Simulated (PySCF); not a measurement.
# BrF (bromine fluoride) at PBE0/cc-pVTZ

What is the vertical ionisation energy of BrF (bromine fluoride) at PBE0/cc-pVTZ? The job is set up through a Python script.

The results are computed with PySCF 2.14.0.

7 further runs of the same task are left out: 7 set aside as unsound or not needed.

**Experimental background.**

All values here are compiled ones for gaseous BrF, better suited to checking a calculation broadly than to fine tests.

The bond length is given as 1.76 Å, mainly from molecular spectroscopy [4], and as 1.7556 Å [5]. The second is an older value, slightly below the usual equilibrium length of 1.76 Å, so its last two digits should carry little weight.

The bond dissociation energy is 59.4 kcal/mol at 298 K [9]. The same figure recurs elsewhere [10][11] and counts once; it is old, and some later compilations give more. A static calculation without spin-orbit coupling should come out roughly 4 kcal/mol higher, mostly because of the splitting in atomic bromine. Zero-point energy, about 1 kcal/mol, is nearly cancelled by the thermal correction to 298 K.

The formation enthalpy is −58.6 kJ/mol at 298.15 K [1], −12.1 ± 0.4 kcal/mol (about −51 kJ/mol) at 0 K [3], and −93.8 kJ/mol in another compilation [2]. The first two agree once the heat content of the elements, chiefly condensed bromine, is allowed for. Combined with the enthalpies of the gaseous atoms, −58.6 kJ/mol also reproduces the dissociation energy above, whereas −93.8 kJ/mol would require a bond stronger by some 35 kJ/mol and is doubtful.

The dipole moment is listed as 1.42 D [6] and 1.29 D [7]. The lower figure is an old microwave value, and later measurements support the higher.

The ⁷⁹Br quadrupole coupling is 1089.0 MHz in magnitude [8], an old value that tests the size of the computed field gradient but not its sign.

Sources

[1] a printed reference work, on standard electrode potentials and thermochemical data tables
[2] a printed reference work, on standard thermodynamic properties of inorganic substances
[3] a printed reference work, on enthalpies of formation of small gas molecules
[4] a printed reference work, on bond energies and bond lengths of simple molecules
[5] a printed reference work, on bond force constants and lengths of diatomic molecules
[6] a printed reference work, on molecular shape, bond polarity and dipole moments
[7] a printed reference work, on preparation and properties of halogen fluorides
[8] a printed reference work, on nuclear quadrupole coupling in diatomic halides
[9] a printed reference work, on bond dissociation energies of gaseous molecules
[10] a printed reference work, on lone pairs, electronegativity and diatomic bond energies
[11] a printed reference work, on thermodynamic properties of gaseous interhalogen compounds

The runs below aren't set against these values.

## Step 1: The molecule

The species is BrF (2 atoms), meant as a singlet with charge 0. As SMILES, `FBr`. The coordinates come from a GFN2-xTB relaxation.

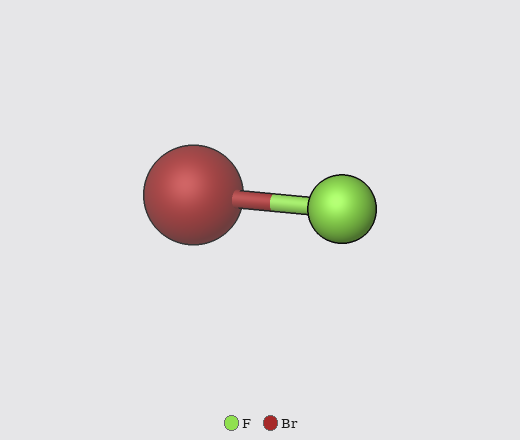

Viewed from a chosen angle; fluorine green, bromine red.

## Step 2: A single-point energy at PBE0/cc-pVTZ

input.xyz reads:

```xyz
2
BrF
F      0.000000     0.000000     0.000000
Br     0.000000     0.000000     1.799940
```

calc.py reads:

```python
# bromine fluoride
from pyscf import gto, dft

mol = gto.M(
    atom='input.xyz',
    max_memory=1860,
    basis='cc-pvtz',
    verbose=3,
)

myscf = dft.RKS(mol)
myscf.xc = 'pbe0'
myscf.grids.level = 5
myscf.conv_tol = 1e-10
myscf.kernel()
if not myscf.converged:
    myscf = myscf.newton().run(myscf.mo_coeff, myscf.mo_occ)

energy = myscf.e_tot
print('E(%s) = %.9f' % ('PBE0', energy))
```

Launch:

```bash
$ OMP_NUM_THREADS=1 python calc.py
```

The program printed:

```text
converged SCF energy = -2673.62264601002
E(PBE0) = -2673.622646010
```

It took 4.5 s on 1 thread of Intel Xeon 6975P-C (Granite Rapids), shared host; peak memory 0.34 GiB.

## Step 3: The doublet cation, same level

calc.py reads:

```python
from pyscf import gto, dft

mol = gto.Mole()
mol.atom = [
    ('F', (0.000000, 0.000000, 0.000000)),
    ('Br', (0.000000, 0.000000, 1.799940)),
]
mol.charge = 1
mol.verbose = 4
mol.basis = 'cc-pvtz'
mol.max_memory = 1860
mol.spin = 1
mol.build()

mf = dft.UKS(mol)
mf.xc = 'pbe0'
mf.conv_tol = 1e-10
mf.grids.level = 5
mf.kernel()
if not mf.converged:
    mf = mf.newton().run(mf.mo_coeff, mf.mo_occ)

e_final = mf.e_tot
print(f'total energy: {e_final:.8f} hartree')
```

Launch:

```bash
$ OMP_NUM_THREADS=1 python calc.py
```

The program printed:

```text
PySCF version 2.14.0

[INPUT] num. atoms = 2
[INPUT] num. electrons = 43
[INPUT] charge = 1
[INPUT] spin (= nelec alpha-beta = 2S) = 1
[INPUT] symmetry False subgroup None
[INPUT] Mole.unit = angstrom
[INPUT] Symbol           X                Y                Z      unit          X                Y                Z       unit  Magmom
[INPUT]  1 F      0.000000000000   0.000000000000   0.000000000000 AA    0.000000000000   0.000000000000   0.000000000000 Bohr   0.0
[INPUT]  2 Br     0.000000000000   0.000000000000   1.799940000000 AA    0.000000000000   0.000000000000   3.401393640650 Bohr   0.0

nuclear repulsion = 92.6090988809627
number of shells = 19
number of NR pGTOs = 153
number of NR cGTOs = 73
basis = cc-pvtz
ecp = {}

[... 32 lines left out ...]
WARN: beta  nocc = 21  HOMO -0.310831445096115 >= LUMO -0.310831445096109
[... 54 lines left out ...]
converged SCF energy = -2673.18499336718  <S^2> = 0.75353132  2S+1 = 2.0035282
total energy: -2673.18499337 hartree
```

Run time: 7.5 s. Hardware: 1 thread of Intel Xeon 6975P-C (Granite Rapids), shared host; peak memory 0.35 GiB.

## Step 4: Outcome

Level: PBE0/cc-pVTZ.

```
                                          quantity           value
                         singlet BrF: total energy  -2673.62265 Eh
                        singlet BrF: dipole moment          1.50 D
                          singlet BrF: HOMO energy        -8.92 eV
                          singlet BrF: LUMO energy        -3.66 eV
                        singlet BrF: HOMO–LUMO gap         5.27 eV
                      doublet cation: total energy  -2673.18499 Eh
doublet cation: HOMO energy (highest over α and β)       -17.65 eV
 doublet cation: LUMO energy (lowest over α and β)       -14.88 eV
                              doublet cation: ⟨S²⟩           0.754
vertical ionisation energy (to the doublet cation)       11.909 eV
```

**Reading.** The vertical ionisation energy comes to 11.91 eV (1149 kJ/mol). The negative HOMO energy of the first species, 8.92 eV, lies 2.99 eV below that difference.
